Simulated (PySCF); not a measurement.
**PBE0/STO-3G run of S2O (SMILES O=S=S)**

Aim: the energy change on altering one bond length of S2O at PBE0/STO-3G, from 2 runs. 

The calculation is run with PySCF 2.14.0.

17 further runs of the same task are left out: 8 that didn't finish, 9 set aside as unsound or not needed.

**Experimental background.**

The species is the bent gas-phase molecule with the atom order S–S–O; all the values are compiled ones from reference works. Its geometry comes from infrared and microwave spectroscopy and is given under several definitions of structure, which treat zero-point vibration differently and so need not coincide. The S–O distance is 1.45621 ± 0.00013 Å as the equilibrium value r_e, 1.4554 ± 0.0003 Å in the mass-dependent structure r_m^ρ, 1.4586 ± 0.0019 Å in the substitution structure r_s and 1.457 ± 0.015 Å in the effective structure r_0 [4]. These span about 0.003 Å, and the gap of 0.0008 Å between r_e and r_m^ρ exceeds their combined uncertainties. For comparison with a computed energy minimum, r_e is the appropriate S–O distance, since the other three are not defined at the minimum. The S–S distance is 1.8840 ± 0.0002 Å (r_m^ρ), 1.8852 ± 0.0022 Å (r_s) and 1.887 ± 0.012 Å (r_0) [4], three values that agree within their uncertainties. Of these, r_m^ρ is designed to approximate the equilibrium distance most closely, but the S–O results show that it can depart from r_e by more than its quoted error. The S–S–O angle depends little on the definition: it is 117.876 ± 0.004° at equilibrium, 117.89 ± 0.01° for r_m^ρ, 117.91 ± 0.17° for r_s and 118.01 ± 0.43° for r_0 [4], while another compilation gives an r_0 angle of 118° [3].

The rotational constants from rotational spectroscopy, in the A-reduction, are A = 41915.44 MHz, B = 5059.1 MHz and C = 4507.16 MHz [6]. A second compilation lists A₀ = 1.398 cm⁻¹, B₀ = 0.169 cm⁻¹ and C₀ = 0.150 cm⁻¹ for the ground vibrational level [3], and the two sets agree after conversion of units, to the digits given. With B and C close together and A much larger, the molecule is a near-prolate asymmetric top. The total electric dipole moment is 1.47 D [5]. The first ionisation energy of the SSO isomer is 10.584 ± 0.005 eV [2]. The enthalpy of formation of the ideal gas from the elements at 0 K is −12.75 ± 0.25 kcal/mol [1]. This enthalpy includes the molecule's zero-point energy, roughly 3 kcal/mol, which has to be added to a static electronic energy, with the corresponding terms for the elements, before the two are compared.

Sources

[1] a printed reference work, on enthalpies of formation of small gas molecules
[2] a printed reference work, on ionisation energies of gas-phase atoms and small molecules
[3] a printed reference work, on rotational constants and geometry of small molecules
[4] a printed reference work, on Structures of small inorganic molecules from spectroscopy
[5] a printed reference work, on electric dipole moments of small molecules
[6] a printed reference work, on rotational and centrifugal distortion constants of asymmetric rotors

This is context; the session makes no direct comparison.

### 1 The structure to begin with

S2O has 3 atoms, charge 0, and is taken as a singlet. As SMILES, `O=S=S`. The coordinates come from a GFN2-xTB relaxation.

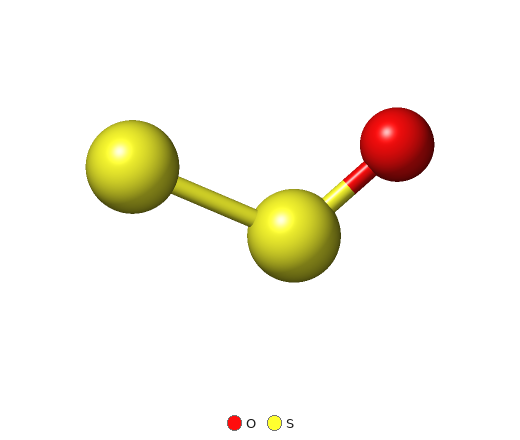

The structure, seen from a chosen angle (oxygen red, sulfur yellow).

### 2 The energy at PBE0/STO-3G

File input.py:

```python
from pyscf import gto, dft

mol = gto.M(
    atom='O 0.431370 1.195520 0.483120; S 0.559470 -0.210460 0.159300; S -0.990830 -0.985060 -0.642420',
    verbose=3,
    spin=0,
    max_memory=1860,
    charge=0,
    basis='sto-3g',
)

mf = dft.RKS(mol)
mf.xc = 'pbe0'
mf.conv_tol = 1e-10
mf.grids.level = 5
mf.kernel()
if not mf.converged:
    mf = mf.newton().run(mf.mo_coeff, mf.mo_occ)

e_final = mf.e_tot
print('Final energy', e_final)
```

On the command line:

```sh
$ OMP_NUM_THREADS=1 python input.py
```

Standard output:

```text
converged SCF energy = -861.279307839926
Final energy -861.2793078399263
```

Run time: 2.4 s. Hardware: 1 thread of Arm Neoverse V2, shared host; peak memory 0.21 GiB.

### 3 The distorted shape at the same level

File start.xyz:

```xyz
3

O      1.206479     1.582800     0.883959
S      1.334579     0.176820     0.560139
S     -0.990830    -0.985060    -0.642420
```

File job.py:

```python
from pyscf import gto, dft

molecule = gto.M(
    atom='start.xyz',
    basis='sto-3g',
    max_memory=1860,
    verbose=4,
    charge=0,
)

ks = dft.RKS(molecule)
ks.xc = 'pbe0'
ks.grids.level = 5
ks.conv_tol = 1e-10
ks.kernel()
if not ks.converged:
    ks = ks.newton().run(ks.mo_coeff, ks.mo_occ)

e_tot = ks.e_tot
print('E = %.10f Eh' % e_tot)
```

On the command line:

```sh
$ OMP_NUM_THREADS=1 python job.py
```

Standard output:

```text
PySCF version 2.14.0

[INPUT] num. atoms = 3
[INPUT] num. electrons = 40
[INPUT] charge = 0
[INPUT] spin (= nelec alpha-beta = 2S) = 0
[INPUT] symmetry False subgroup None
[INPUT] Mole.unit = angstrom
[INPUT] Symbol           X                Y                Z      unit          X                Y                Z       unit  Magmom
[INPUT]  1 O      1.206479000000   1.582800000000   0.883959000000 AA    2.279914885039   2.991058509962   1.670440415344 Bohr   0.0
[INPUT]  2 S      1.334579000000   0.176820000000   0.560139000000 AA    2.521988801596   0.334141373346   1.058509301688 Bohr   0.0
[INPUT]  3 S     -0.990830000000  -0.985060000000  -0.642420000000 AA   -1.872397336003  -1.861493616264  -1.213997856943 Bohr   0.0

nuclear repulsion = 112.325979975043
number of shells = 13
number of NR pGTOs = 69
number of NR cGTOs = 23
basis = sto-3g
ecp = {}

[... 84 lines left out ...]
converged SCF energy = -861.154958675173
E = -861.1549586752 Eh
```

Run time: 4.5 s. Hardware: 1 thread of Arm Neoverse V2, shared host; peak memory 0.21 GiB.

### 4 Results

At PBE0/STO-3G:

```
                                                         quantity          value
                                        first shape: total energy  -861.27931 Eh
                                       first shape: dipole moment         1.23 D
                                         first shape: HOMO energy       -3.18 eV
                                         first shape: LUMO energy        0.24 eV
                                       first shape: HOMO–LUMO gap        3.42 eV
                                    distorted shape: total energy  -861.15496 Eh
                                   distorted shape: dipole moment         1.37 D
                                     distorted shape: HOMO energy       -2.22 eV
                                     distorted shape: LUMO energy       -0.82 eV
                                   distorted shape: HOMO–LUMO gap        1.40 eV
energy change with the S2–S3 bond stretched from 1.909 to 2.864 Å       3.384 eV
```

What this shows: With the S2–S3 bond stretched from 1.909 to 2.864 Å the energy rises by 3.38 eV (326 kJ/mol). The first shape isn't relaxed at this level, so the change isn't measured from a minimum. A restricted reference can't describe the breaking bond well at this length. The minimal basis adds a large error of its own.
